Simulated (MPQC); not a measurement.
**MP2/6-31G(d) (spherical functions) run of H2Se (SeH2)**

Aim: the energy change on altering one bond length of H2Se (SeH2) at MP2/6-31G* (spherical functions), from 2 runs. 

The results are computed with MPQC 2.3.1.

6 further runs of the same task are left out: 1 that didn't finish, 5 set aside as unsound or not needed.

**What is known from experiment.**

All values here are for gaseous H₂Se and are taken from reference works.

Infrared spectroscopy gives the three fundamentals of the ground state, X ¹A₁: the symmetric stretch ν₁ at 2344.5 cm⁻¹, the bend ν₂ at 1034.2 cm⁻¹ and the antisymmetric stretch ν₃ at 2357.8 cm⁻¹ [1]. The two stretches are thus only 13.3 cm⁻¹ apart. These are observed transitions, not harmonic wavenumbers. Anharmonicity places the stretches roughly 90 cm⁻¹, and the bend roughly 20 cm⁻¹, below the harmonic values that a static calculation yields.

Infrared and microwave spectroscopy together give the ground-state rotational constants A₀ = 8.1703 cm⁻¹, B₀ = 7.7272 cm⁻¹ and C₀ = 3.9013 cm⁻¹ [1]. They are averaged over the zero-point vibration, which makes C₀ slightly smaller than the constant of the equilibrium geometry. The same techniques give a ground-state H–Se–H angle of 91° [1].

Other compiled structural data agree closely with this angle, at 91.0° [3] and 90.6° [5]. The Se–H bond length is listed as 1.46 Å [3] and as 1.47 Å [4]; the longer figure is an old one, and the usual length is 1.46 Å. The compiled angles and lengths describe the geometry well enough for a general check, but they are not a fine test of a calculated structure.

Ultraviolet absorption shows a diffuse A–X band with its maximum at 1970 Å [1], or about 6.3 eV. This is the position of greatest absorption, not the origin of the electronic transition. Rydberg series in the ultraviolet converge to a first ionisation potential of 9.881 eV [1]. Another compiled value for the first ionisation energy is 9.892 ± 0.005 eV [2], higher by 0.011 eV, or about twice the quoted uncertainty.

For the electric dipole moment, a compiled value of 0.4 D [3] is old and coarse. It is well below the usual value of about 0.63 D and is a poor reference for a calculated moment.

Sources

[1] a printed reference work, on molecular constants of electronic states of triatomic hydrides
[2] a printed reference work, on ionisation energies of gas-phase atoms and small molecules
[3] a printed reference work, on dipole moments and bond data of small molecules
[4] a printed reference work, on XH stretching frequencies of simple hydrides
[5] a printed reference work, on bond lengths and angles of gas-phase molecules

This is context; the session makes no direct comparison.

## (1) The molecule

The species is H2Se (3 atoms), meant as a singlet with charge 0. As SMILES, `[H][Se][H]`. Geometry: a GFN2-xTB relaxation, a rough one for these elements and not checked as a minimum.

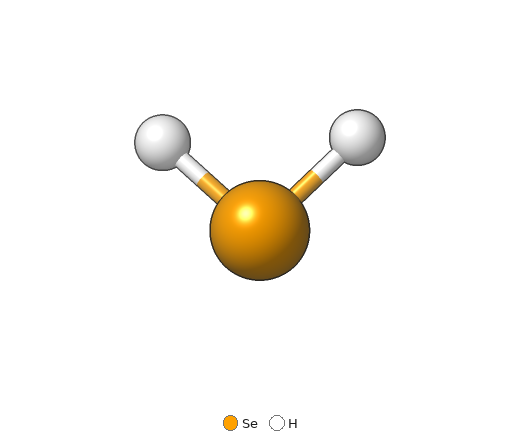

The structure, seen from a chosen angle (selenium orange, hydrogen white).

## (2) The energy at MP2/6-31G(d) (spherical functions)

File run.in:

```
% emacs should use -*- KeyVal -*- mode
molecule<Molecule>: (
    symmetry = c1
    unit = bohr
    { atoms geometry } = {
        Se [ 0.01060136 -0.01473986 -1.26549289 ]
        H  [ 1.93727163 -0.03204976 0.64658869 ]
        H  [ -1.94787300 0.04678962 0.61890420 ]
    }
)
basis<GaussianBasisSet>: (
    name = "6-31G*"
    molecule = $:molecule
    basisdir = "."
    puream = yes
)
mpqc: (
    checkpoint = no
    savestate = no
    restart = no
    do_energy = yes
    do_gradient = no
    optimize = no
    mole<MBPT2>: (
        molecule = $:molecule
        basis = $:basis
        memory = 1000000000
        method = mp
        nfzc = 0
        reference<CLHF>: (
            molecule = $:molecule
            basis = $:basis
            total_charge = 0
            memory = 1000000000
            print_evals = yes
            maxiter = 100
            guess_wavefunction<CLHF>: (
                molecule = $:molecule
                total_charge = 0
                memory = 1000000000
                value_accuracy = 1e-3
                basis<GaussianBasisSet>: (
                    name = "3-21G"
                    molecule = $:molecule
                )
            )
        )
    )
)
```

The basis set 6-31G* is read from a file made from the Basis Set Exchange's data (not shown).

Started as:

```console
$ mpqc run.in > run.out
```

The log of the run, cut to the lines that bear on the results:

```text
MPQC: Massively Parallel Quantum Chemistry
[...]
      CLSCF::init: total charge = 0
[...]
      nbasis = 27
[...]
      iter     1 energy = -2388.8662829539 delta = 6.84679e-01
[...]
  LUMO is    19   A =   0.143779
  total scf energy = -2400.6900205660
[...]
  MP2 correlation energy [au]:         -0.286399305831
  MP2 energy [au]:                   -2400.976419871841
Value of the MolecularEnergy: -2400.9764198718
[...]
        symmetry = c1
[...]
```

Run time: 2.4 s. Hardware: 1 thread of Intel Xeon at 2.50GHz (Skylake/Cascade Lake), shared host; peak memory 0.25 GiB.

## (3) The distorted shape, same level

File input.in:

```
% H2Se
molecule<Molecule>: (
  symmetry = c1
  unit = bohr
  { atoms geometry } = {
    Se [ 0.40230190    -0.02704576    -1.64237798 ]
    H  [ 2.32897218    -0.04435565     0.26970360 ]
    H  [ -1.94787300     0.04678962     0.61890420 ]
  }
)
basis<GaussianBasisSet>: (
  name = "6-31G*"
  molecule = $:molecule
  basisdir = "."
  puream = yes
)
mpqc: (
  checkpoint = no
  savestate = no
  restart = no
  do_energy = yes
  do_gradient = no
  optimize = no
  mole<MBPT2>: (
    molecule = $:molecule
    basis = $:basis
    memory = 1000000000
    method = mp
    nfzc = 0
    reference<CLHF>: (
      molecule = $:molecule
      basis = $:basis
      total_charge = 0
      memory = 1000000000
      print_evals = yes
      maxiter = 100
      guess_wavefunction<CLHF>: (
        molecule = $:molecule
        total_charge = 0
        memory = 1000000000
        value_accuracy = 1e-3
        basis<GaussianBasisSet>: (
          name = "3-21G"
          molecule = $:molecule
        )
      )
    )
  )
)
```

The basis set 6-31G* is read from a file made from the Basis Set Exchange's data (not shown).

Started as:

```console
$ mpqc input.in > input.out
```

The log of the run, cut to the lines that bear on the results:

```text
MPQC: Massively Parallel Quantum Chemistry
[...]
      CLSCF::init: total charge = 0
[...]
      nbasis = 27
[...]
      iter     1 energy = -2388.7706359060 delta = 6.85103e-01
[...]
  LUMO is    19   A =   0.094100
  total scf energy = -2400.6680914546
[...]
  MP2 correlation energy [au]:         -0.290081602345
  MP2 energy [au]:                   -2400.958173056957
Value of the MolecularEnergy: -2400.9581730570
[...]
        symmetry = c1
[...]
```

It took 2.5 s on 1 thread of Intel Xeon at 2.50GHz (Skylake/Cascade Lake), shared host; peak memory 0.25 GiB.

## (4) What came out

At MP2/6-31G* (spherical functions):

```
                                                          quantity           value
                                         first shape: total energy  -2400.97642 Eh
                  first shape: HOMO energy (Hartree–Fock orbitals)        -9.72 eV
                  first shape: LUMO energy (Hartree–Fock orbitals)         3.91 eV
                first shape: HOMO–LUMO gap (Hartree–Fock orbitals)        13.63 eV
                                   first shape: correlation energy      -286.4 mEh
                                     distorted shape: total energy  -2400.95817 Eh
              distorted shape: HOMO energy (Hartree–Fock orbitals)        -9.77 eV
              distorted shape: LUMO energy (Hartree–Fock orbitals)         2.56 eV
            distorted shape: HOMO–LUMO gap (Hartree–Fock orbitals)        12.33 eV
                               distorted shape: correlation energy      -290.1 mEh
energy change with the Se1–H3 bond stretched from 1.439 to 1.726 Å        0.497 eV
```

**Reading.** With the Se1–H3 bond stretched from 1.439 to 1.726 Å the energy rises by 0.50 eV (11.5 kcal/mol). The first shape isn't relaxed at this level, so the change isn't measured from a minimum.
